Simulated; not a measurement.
# CF2 (SMILES F[C]F): levels of theory compared

Wanted: a comparison of 6 runs (HF/STO-3G, HF/3-21G, B3LYP/6-31G*, PBE0/6-31G**, MP2/6-31+G*) of CF2. 

Program for the calculation: unnamed code.

10 further runs of the same task are left out: 2 for a known fault of the program, 1 that didn't finish, 7 set aside as unsound or not needed. Runs told in other sessions of the task aren't counted.

**Experimental background.**

Difluorocarbene is a bent triatomic molecule with a singlet ground state, X ¹A₁. The values below are for the gas and come from reference works.

The rotational constants of the ground vibrational level are A₀ = 2.947 cm⁻¹, B₀ = 0.417 cm⁻¹ and C₀ = 0.365 cm⁻¹ [6], which make the molecule a nearly prolate asymmetric top. The F–C–F angle is 104.9° in the r₀ structure [6], an effective geometry that includes zero-point motion. The electric dipole moment is given as 0.47 D [4] and 0.46 D [5].

The enthalpy of formation from the elements, derived from a photoionization onset, is −199.7 ± 5.6 kJ/mol at 0 K and −199.2 ± 5.6 kJ/mol at 298 K [1]. Another compiled value at 298 K is −194.1 ± 9.2 kJ/mol [3], which agrees within the uncertainties. An old value for 0 K, −43.6 ± 1.5 kcal/mol [2], or about −180 kJ/mol, is less negative than later work indicates, and its stated uncertainty should not be relied on. In a comparison made through atomization energies, the zero-point energy of CF₂, roughly 18 kJ/mol, has to be subtracted from the static binding energy; it is larger than any of these uncertainties.

The electron affinity is listed as 0.165 ± 0.01 eV [8]. This is an older value, and later work gives about 0.18 eV.

In fluorocarbon plasmas, CF₂ has been detected by laser-induced fluorescence with excitation at 226 nm in the A ¹B₁ ← X ¹A₁ system [7]. That wavelength pumps a high vibronic band. It is neither the absorption maximum nor the band origin, which lies near 270 nm, and so is not a vertical or adiabatic excitation energy.

Sources

[1] a printed reference work, on dissociative photoionization thermochemistry of fluorinated ethenes
[2] a printed reference work, on enthalpies of formation of small gas molecules
[3] a printed reference work, on heats of formation of free radicals
[4] a printed reference work, on electric dipole moments of small molecules
[5] a printed reference work, on gas-phase electric dipole moments of small molecules
[6] a printed reference work, on rotational constants and geometry of small molecules
[7] a printed reference work, on laser-induced fluorescence detection of plasma species
[8] a printed reference work, on electron affinities of molecules and radicals

The runs below aren't set against these values.

## (1) The structure to begin with

CF2: 3 atoms, total charge 0, spin state singlet. As SMILES, `F[C]F`. The coordinates come from a PBE0-D4/def2-TZVP relaxation.

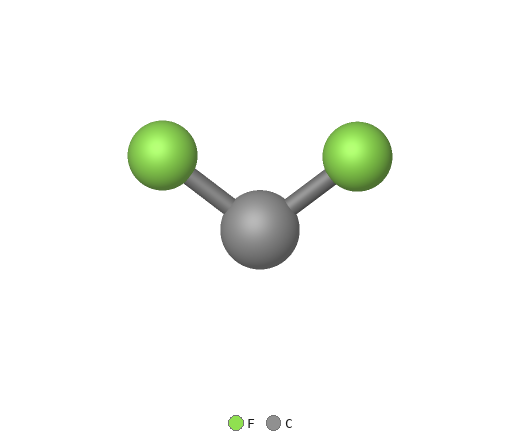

Viewed from a chosen angle; fluorine green, carbon grey.

## (2) Energy and forces at HF/STO-3G (run 1)

input.yaml

```yaml
crystal:
  periodic: [false, false, false]
  atoms:
    - {symbol: F, position_ang: [0.316310, 0.971410, 0.281600]}
    - {symbol: C, position_ang: [0.382340, -0.318520, 0.175150]}
    - {symbol: F, position_ang: [-0.698640, -0.652890, -0.456750]}
basis:
  gaussian: {orbitals: STO-3G}
hamiltonian: {xc: hf}
accuracy: high
output: {forces: true, orbitals: {seedname: orbitals}}
```

Run with:

```console
$ dft run input.yaml --threads 1 --pin off --max-ram 3480MiB --events-out events.jsonl --progress --plain --runs-dir runs
```

Standard output:

```text
Warning: RAYON_NUM_THREADS=1 ignored (pool sized by the plan → 1); use --threads N
Functional definition: HF
  name "HF"
  exchange = exact_x
  correlation = 0
252 factors; integrals over basis functions are off by at most 3.4e-8 eV
mean field evaluation 1: about -6349.3049 eV, gradient 2.2e1 eV
mean field evaluation 2: about -6349.4178 eV, gradient 2.2e1 eV
mean field evaluation 4: about -6351.0862 eV, gradient 1.4e0 eV
mean field evaluation 8: about -6351.0993 eV, gradient 3.7e-2 eV
mean field -6351.09930508 eV, -233.3985945319 hartree, gradient 2.5e-8 eV, S^2 0.000000; 0 other end points of the search recorded, 0 dependent functions left out
the calculation of the forces begins
reference -6351.09930508 eV, -233.3985945319 hartree; 12, 12 occupied and 3, 3 virtual orbitals, 252 factors
Total energy: -6351.09930508 eV, -233.3985945319 hartree
Atom 0 at     0.316310     0.971410     0.281600 Å, force    -0.309958     1.832953     0.032320 eV/Å
Atom 1 at     0.382340    -0.318520     0.175150 Å, force     1.914144    -1.594656     0.876877 eV/Å
Atom 2 at    -0.698640    -0.652890    -0.456750 Å, force    -1.604186    -0.238297    -0.909197 eV/Å
Dipole moment:    -0.107969     0.089948    -0.049461 e Å
```

Wall time 0.12 s (1 thread of Arm Neoverse V1, shared host).

## (3) Energy and forces at HF/3-21G (run 2)

molecule.yaml

```yaml
basis:
  gaussian:
    orbitals: 3-21G.json
crystal:
  periodic: [false, false, false]
  atoms:
    - {symbol: F, position_ang: [0.316310, 0.971410, 0.281600]}
    - {symbol: C, position_ang: [0.382340, -0.318520, 0.175150]}
    - {symbol: F, position_ang: [-0.698640, -0.652890, -0.456750]}
hamiltonian:
  xc: hf
accuracy: high
output: {forces: true, orbitals: {seedname: orbitals}}
magnetization:
  spin_polarized: false
  initial_magnetization: 0
```

The basis set 3-21G is read from a file made from the Basis Set Exchange's data (not shown).

Run with:

```console
$ dft run molecule.yaml --threads 1 --pin off --max-ram 3480MiB --events-out events.jsonl --progress --plain --runs-dir runs
```

Standard output, shortened:

```text
Warning: RAYON_NUM_THREADS=1 ignored (pool sized by the plan → 1); use --threads N
Functional definition: HF
  name "HF"
[...]
523 factors; integrals over basis functions are off by at most 3.2e-9 eV
[...]
mean field -6404.83919213 eV, -235.3734989547 hartree, gradient 4.7e-8 eV, S^2 0.000000; 0 other end points of the search recorded, 0 dependent functions left out
[...]
reference -6404.83919213 eV, -235.3734989547 hartree; 12, 12 occupied and 15, 15 virtual orbitals, 523 factors
Total energy: -6404.83919213 eV, -235.3734989547 hartree
Atom 0 at     0.316310     0.971410     0.281600 Å, force    -0.053777     1.445259     0.130387 eV/Å
Atom 1 at     0.382340    -0.318520     0.175150 Å, force     1.258552    -1.048488     0.576547 eV/Å
Atom 2 at    -0.698640    -0.652890    -0.456750 Å, force    -1.204775    -0.396771    -0.706935 eV/Å
Dipole moment:    -0.024633     0.020521    -0.011284 e Å
```

Run time: 0.2 s. Hardware: 1 thread of Arm Neoverse V1, shared host.

## (4) Energy and gradient at B3LYP/6-31G(d) (spherical functions) (run 3)

molecule.yaml

```yaml
crystal:
  periodic: [false, false, false]
  atoms:
    - symbol: F
      position_ang: [0.316310, 0.971410, 0.281600]
    - symbol: C
      position_ang: [0.382340, -0.318520, 0.175150]
    - symbol: F
      position_ang: [-0.698640, -0.652890, -0.456750]
basis:
  gaussian: {orbitals: 6-31G_st_-spherical.json}
total_charge: 0
hamiltonian: {xc: {name: B3LYP}}
accuracy: high
output: {forces: true, orbitals: {seedname: orbitals}}
```

The basis set 6-31G* is read from a file made from the Basis Set Exchange's data (not shown).

Run with:

```console
$ dft run molecule.yaml --threads 1 --pin off --max-ram 3480MiB --events-out events.jsonl --progress --plain --runs-dir runs
```

Standard output, shortened:

```text
Warning: RAYON_NUM_THREADS=1 ignored (pool sized by the plan → 1); use --threads N
Functional definition: B3LYP
  name "B3LYP"
[...]
866 factors; integrals over basis functions are off by at most 2.9e-9 eV
[...]
mean field -6467.76193363 eV, -237.6858670545 hartree, gradient 1.7e-8 eV, S^2 0.000000; 0 other end points of the search recorded, 0 dependent functions left out
[...]
reference -6467.76195108 eV, -237.6858676957 hartree; 12, 12 occupied and 30, 30 virtual orbitals, 866 factors
Total energy: -6467.76195108 eV, -237.6858676957 hartree
Atom 0 at     0.316310     0.971410     0.281600 Å, force    -0.060530     0.806066     0.055916 eV/Å
Atom 1 at     0.382340    -0.318520     0.175150 Å, force     0.742099    -0.618236     0.339958 eV/Å
Atom 2 at    -0.698640    -0.652890    -0.456750 Å, force    -0.681569    -0.187830    -0.395874 eV/Å
Dipole moment:    -0.109309     0.091065    -0.050075 e Å
```

It took 1.8 s on 1 thread of Arm Neoverse V1, shared host.

Runs 4 to 5 aren't shown in full; the table further down has their settings and results.

## (5) Energy and gradient at MP2/6-31+G(d) (spherical functions) (run 6)

molecule.yaml

```yaml
crystal:
  periodic: [false, false, false]
  atoms:
    - {symbol: F, position_ang: [0.316310, 0.971410, 0.281600]}
    - {symbol: C, position_ang: [0.382340, -0.318520, 0.175150]}
    - {symbol: F, position_ang: [-0.698640, -0.652890, -0.456750]}
basis:
  gaussian:
    orbitals: 6-31+G_st_-spherical.json
correlation:
  method: mp2
  frozen_orbitals: {C: 1, F: 1}
accuracy: high
output:
  forces: true
  orbitals: {seedname: orbitals}
```

The basis set 6-31+G* is read from a file made from the Basis Set Exchange's data (not shown).

Run with:

```console
$ dft run molecule.yaml --threads 1 --pin off --max-ram 3480MiB --events-out events.jsonl --progress --plain --runs-dir runs
```

Standard output, shortened:

```text
Warning: RAYON_NUM_THREADS=1 ignored (pool sized by the plan → 1); use --threads N
Functional definition: HF
  name "HF"
[...]
1061 factors; integrals over basis functions are off by at most 3.2e-9 eV
[...]
mean field -6440.07260044 eV, -236.6683028282 hartree, gradient 1.4e-8 eV, S^2 0.000000; 0 other end points of the search recorded, 0 dependent functions left out; unrestricted orbitals would lower it
[...]
3 core orbitals not correlated: weight in the atoms' cores, before any rotation towards them, 1.000 or more for the frozen orbitals, at most 0.000 for the correlated occupied ones
reference -6440.07260044 eV, -236.6683028282 hartree; 9, 9 occupied and 42, 42 virtual orbitals, 1061 factors
second order -12.41475736 eV of doubles, -0.00000000 eV of singles
[...]
Total energy: -6452.48735780 eV, -237.1245367462 hartree
Atom 0 at     0.316310     0.971410     0.281600 Å, force    -0.008390     1.149929     0.122673 eV/Å
Atom 1 at     0.382340    -0.318520     0.175150 Å, force     0.956130    -0.796543     0.438007 eV/Å
Atom 2 at    -0.698640    -0.652890    -0.456750 Å, force    -0.947740    -0.353385    -0.560680 eV/Å
Dipole moment:    -0.083825     0.069834    -0.038401 e Å
```

Wall time 1.6 s (1 thread of Arm Neoverse V1, shared host).

## (6) All runs side by side

```csv
run,level,Cartesian functions,frozen core orbitals,energy (Eh),dipole moment (D),HOMO energy (eV),LUMO energy (eV),wall time
1,HF/STO-3G,no,–,-233.398595,0.72,-9.04,6.82,0.12 s
2,HF/3-21G,no,–,-235.373499,0.16,-12.70,2.68,0.2 s
3,B3LYP/6-31G* (spherical functions),no,–,-237.685868,0.72,-7.89,-1.91,1.8 s
4,PBE0/6-31G** (spherical functions),no,–,-237.455024,0.72,-8.20,-1.66,1.7 s
5,B3LYP/6-31G* (Cartesian functions),yes,–,-237.689250,0.73,-7.91,-1.92,1.8 s
6,MP2/6-31+G* (spherical functions),no,3,-237.124537,0.56,-13.03,1.76,1.6 s
```

## (7) What came out

```
                                          quantity          value
                               run 6: total energy  -237.12454 Eh
         run 6: dipole moment (correlated density)         0.56 D
        run 6: HOMO energy (Hartree–Fock orbitals)      -13.03 eV
        run 6: LUMO energy (Hartree–Fock orbitals)        1.76 eV
      run 6: HOMO–LUMO gap (Hartree–Fock orbitals)       14.80 eV
run 6: correlation energy (3 core orbitals frozen)     -456.2 mEh
                   run 6: largest force on an atom     1.319 eV/Å
```

**Reading.** The dipole moment (its size) runs from 0.16 D (HF/3-21G) to 0.73 D (B3LYP/6-31G*). The two ends differ in method and basis. Over runs 1, 2, 3, 4, 5 the HOMO–LUMO gap runs from 5.98 eV (B3LYP/6-31G*) to 15.86 eV (HF/STO-3G). Totals of different functionals can't be ranked against each other. In run 6 the log says that unrestricted orbitals would lower the reference, so the values rest on an unstable closed-shell determinant (other closed-shell runs at this shape may share the fault). In run 1 the basis is minimal, so the values are rough. All runs together took 7.1 s, the longest 1.8 s.
